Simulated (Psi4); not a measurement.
# C2F4 (tetrafluoroethylene) at B3LYP/6-31G(d) (spherical functions)

Aim: the vertical singlet–triplet gap of C2F4 (tetrafluoroethylene) at B3LYP/6-31G* (spherical functions), from 2 runs. 

The calculation is run with Psi4 1.11.

**Experimental background.**

Tetrafluoroethylene, C₂F₄: measured energies and geometry of the free molecule

These values for gaseous C₂F₄ come from reference works. Dissociative photoionization gives 0 K onsets of 13.717 ± 0.007 eV for CF₃⁺ + CF, 13.740 ± 0.01 eV for CF⁺ + CF₃ and 14.16 ± 0.04 eV for CF₂⁺ + CF₂ [1]. The first two channels differ only in which fragment carries the charge, so their separation of 0.023 eV is the difference between the ionization energies of CF and CF₃. The 0 K onset for CF⁺ + CF₂ + F is 17.39 ± 0.06 eV [1]. It lies 3.65 eV above that for CF⁺ + CF₃, which corresponds to the energy needed to remove F from CF₃. Loss of F from excited states, giving C₂F₃⁺, sets in at 15.88 ± 0.03 eV [1]; this onset is better taken as an upper limit to the ground-state reaction energy than as that energy itself.

The first ionization potential is 10.12 eV [2], close to the well-known adiabatic value. A vertical energy calculated at the neutral geometry lies higher, because the C=C bond lengthens on ionization.

The C–F bond length from gas electron diffraction is 1.319 Å [5]. The F–C–F angle is given as 112.4° [4] and as 114° [3]; the latter is an older, rounded value, and the former is preferred.

The compiled formation enthalpies are doubtful. They are −155.5 kcal/mol at 298.15 K and −154.68 kcal/mol at 0 K [7], and −650.6 kJ/mol [6], which is the 298.15 K value in other units and not independent support. All are old and not negative enough: the usual room-temperature value is now about −675 kJ/mol.

Sources

[1] a printed reference work, on dissociative photoionization thermochemistry of fluorinated ethenes
[2] a printed reference work, on ionization potentials of molecular species
[3] a printed reference work, on bond angles and electron pair repulsion in molecules
[4] a printed reference work, on molecular geometry and bond angles from electron pair domains
[5] a printed reference work, on gas-phase molecular structures of organic and organometallic molecules
[6] a printed reference work, on thermochemistry of gases and solids in plasma processing
[7] a printed reference work, on thermochemical properties of small carbon compounds

The runs below aren't set against these values.

## 1. The molecule

C2F4: 6 atoms, total charge 0, spin state singlet. SMILES: `FC(F)=C(F)F`. The coordinates come from a PBE0-D4/def2-TZVP relaxation.

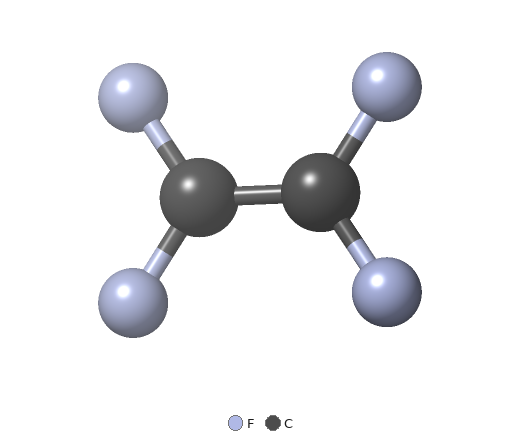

The structure, seen from a chosen angle (fluorine light blue, carbon dark grey).

## 2. Energy and gradient at B3LYP/6-31G(d) (spherical functions)

File job.dat:

```
memory 1600 MB

molecule system {
  F      1.169200    -1.134500    -0.708000
  C      0.202500    -0.640200     0.025700
  F     -0.337500    -1.520600     0.832300
  C     -0.188400     0.618800    -0.041100
  F      0.351500     1.499300    -0.847600
  F     -1.155200     1.113100     0.692600
  units angstrom
  symmetry c1
  no_reorient
  no_com
}

set {
  basis 6-31G*
  puream true
  e_convergence 1e-09
  d_convergence 1e-08
  scf_type pk
  dft_radial_points 99
  dft_spherical_points 590
}

energy_value, wavefunction = gradient('b3lyp', return_wfn=True)
oeprop(wavefunction, 'DIPOLE', 'QUADRUPOLE', 'LOWDIN_CHARGES')
```

On the command line:

```bash
psi4 -i job.dat -o job.out -n 1
```

job.out:

```text
[...]
  Running in c1 symmetry.
[...]
  Nuclear repulsion =  245.555220689731556
[...]
  Multiplicity = 1
[...]
  Nalpha       = 24
  Nbeta        = 24
[...]
    Number of basis functions: 84
[...]
   @RKS iter   1:  -475.44412783702364   -6.22372e-02   4.70307e-03 ADIIS/DIIS
[...]
   @RKS iter  10:  -475.49389250422411    1.70530e-13   5.88533e-09 DIIS
[...]
    Orbital Energies [Eh]
    ---------------------
    Doubly Occupied:
       1A    -24.745710     2A    -24.745642     3A    -24.745634
       4A    -24.745608     5A    -10.362249     6A    -10.361426
       7A     -1.309215     8A     -1.294644     9A     -1.250497
      10A     -1.239429    11A     -0.803290    12A     -0.658995
      13A     -0.616372    14A     -0.608480    15A     -0.564809
      16A     -0.555277    17A     -0.510406    18A     -0.482250
      19A     -0.457300    20A     -0.452259    21A     -0.447825
      22A     -0.442750    23A     -0.428292    24A     -0.249326
[...]
  @RKS Final Energy:  -475.49389250422411
   => Energetics <=
    Nuclear Repulsion Energy =            245.5552206897315557
    One-Electron Energy =               -1147.3553488982579438
    Two-Electron Energy =                 468.9509166543269316
    DFT Exchange-Correlation Energy =     -42.6446809500246076
    Empirical Dispersion Energy =           0.0000000000000000
    VV10 Nonlocal Energy =                  0.0000000000000000
    Total Energy =                       -475.4938925042241067
[...]
  -Total Gradient:
     Atom            X                  Y                   Z
    ------   -----------------  -----------------  -----------------
       1       -0.011357253221     0.004391144442     0.009101450655
       2        0.001512908515    -0.004782682659     0.000234442130
       3        0.007135948716     0.009097693596    -0.009789376816
       4       -0.001445891565     0.004754259026    -0.000284657751
       5       -0.007157596433    -0.009104962597     0.009813603614
       6        0.011311930455    -0.004355439526    -0.009075504525
[...]
 Multipole Moments:
 ------------------------------------------------------------------------------------
     Multipole            Electronic (a.u.)      Nuclear  (a.u.)        Total (a.u.)
 ------------------------------------------------------------------------------------
 L = 1.  Multiply by 2.5417464519 to convert [e a0] to [Debye]
 Dipole X            :         -0.6359156            0.6360818            0.0001663
 Dipole Y            :          0.9687836           -0.9688626           -0.0000789
 Dipole Z            :          0.6966203           -0.6967420           -0.0001217
 Magnitude           :                                                    0.0002207
 L = 2.  Multiply by 1.3450342976 to convert [e a0^2] to [Debye ang]
 Quadrupole XX       :       -118.2578676           96.0965421          -22.1613255
 Quadrupole XY       :         56.1260712          -55.8024273            0.3236439
[...]
```

It took 13 s on 1 thread of Intel Xeon Platinum 8375C at 2.90GHz (Ice Lake), shared host; peak memory 0.98 GiB.

## 3. The triplet: a single-point energy at UB3LYP/6-31G(d) (spherical functions)

File run.py:

```python
import psi4

psi4.set_memory('1600 MB')
psi4.set_num_threads(1)
psi4.set_output_file('psi4.out', False)

mol = psi4.geometry("""
0 3
F      1.169200    -1.134500    -0.708000
C      0.202500    -0.640200     0.025700
F     -0.337500    -1.520600     0.832300
C     -0.188400     0.618800    -0.041100
F      0.351500     1.499300    -0.847600
F     -1.155200     1.113100     0.692600
units angstrom
symmetry c1
""")

psi4.set_options({
    'basis': '6-31G*',
    'reference': 'uks',
    'puream': True,
    'e_convergence': 1e-09,
    'd_convergence': 1e-08,
    'scf_type': 'pk',
    'dft_radial_points': 99,
    'dft_spherical_points': 590,
    'maxiter': 200,
})

E, wfn = psi4.energy('b3lyp', return_wfn=True)
print(f'b3lyp energy: {E:.10f} Eh')
```

On the command line:

```bash
python run.py
```

psi4.out:

```text
[...]
  Running in c1 symmetry.
[...]
  Nuclear repulsion =  245.555220689731556
[...]
  Multiplicity = 3
[...]
  Nalpha       = 25
  Nbeta        = 23
[...]
    Number of basis functions: 84
[...]
   @UKS iter   1:  -475.27361912884868    1.08272e-01   4.15217e-03 DIIS/ADIIS
[...]
   @UKS iter  11:  -475.31812517970889   -4.20641e-12   3.71659e-09 DIIS
[...]
   @S^2 Observed:                2.005235035E+00
[...]
    Orbital Energies [Eh]
    ---------------------
    Alpha Occupied:
       1A    -24.747556     2A    -24.747488     3A    -24.747482
       4A    -24.747456     5A    -10.334922     6A    -10.334204
       7A     -1.309892     8A     -1.294324     9A     -1.251185
      10A     -1.240054    11A     -0.824308    12A     -0.660909
      13A     -0.615216    14A     -0.609168    15A     -0.577194
      16A     -0.563333    17A     -0.525381    18A     -0.482284
      19A     -0.468913    20A     -0.464409    21A     -0.447544
      22A     -0.445940    23A     -0.428369    24A     -0.294534
      25A     -0.072520
    Alpha Virtual:
[...]
  @UKS Final Energy:  -475.31812517970889
   => Energetics <=
    Nuclear Repulsion Energy =            245.5552206897315557
    One-Electron Energy =               -1147.3559775774724585
    Two-Electron Energy =                 469.1739930767087685
    DFT Exchange-Correlation Energy =     -42.6913613686767377
    Empirical Dispersion Energy =           0.0000000000000000
    VV10 Nonlocal Energy =                  0.0000000000000000
    Total Energy =                       -475.3181251797088862
[...]
 Multipole Moments:
 ------------------------------------------------------------------------------------
     Multipole            Electronic (a.u.)      Nuclear  (a.u.)        Total (a.u.)
 ------------------------------------------------------------------------------------
 L = 1.  Multiply by 2.5417464519 to convert [e a0] to [Debye]
 Dipole X            :          0.0001039            0.0000453            0.0001492
 Dipole Y            :         -0.0000531           -0.0000226           -0.0000757
 Dipole Z            :         -0.0001100           -0.0000226           -0.0001326
 Magnitude           :                                                    0.0002135
[...]
```

On the terminal:

```text
b3lyp energy: -475.3181251797 Eh
```

It took 14 s on 1 thread of Intel Xeon Platinum 8375C at 2.90GHz (Ice Lake), shared host; peak memory 0.98 GiB.

## 4. Summary of results

At B3LYP/6-31G* (spherical functions):

| quantity | value |
| --- | --- |
| singlet: total energy | -475.49389 Eh |
| singlet: dipole moment | 0.00 D |
| singlet: HOMO energy | -6.78 eV |
| singlet: LUMO energy | 1.03 eV |
| singlet: HOMO–LUMO gap | 7.81 eV |
| singlet: largest force on an atom | 0.782 eV/Å |
| triplet: total energy | -475.31813 Eh |
| triplet: dipole moment | 0.00 D |
| triplet: HOMO energy (highest over α and β) | -1.97 eV |
| triplet: ⟨S²⟩ | 2.005 |
| vertical energy of the triplet above the singlet | 4.783 eV |

At this shape the triplet lies 4.78 eV (110 kcal/mol) above the singlet. The largest force (singlet) is 0.78 eV/Å: the shape isn't a stationary point for this species at this level.
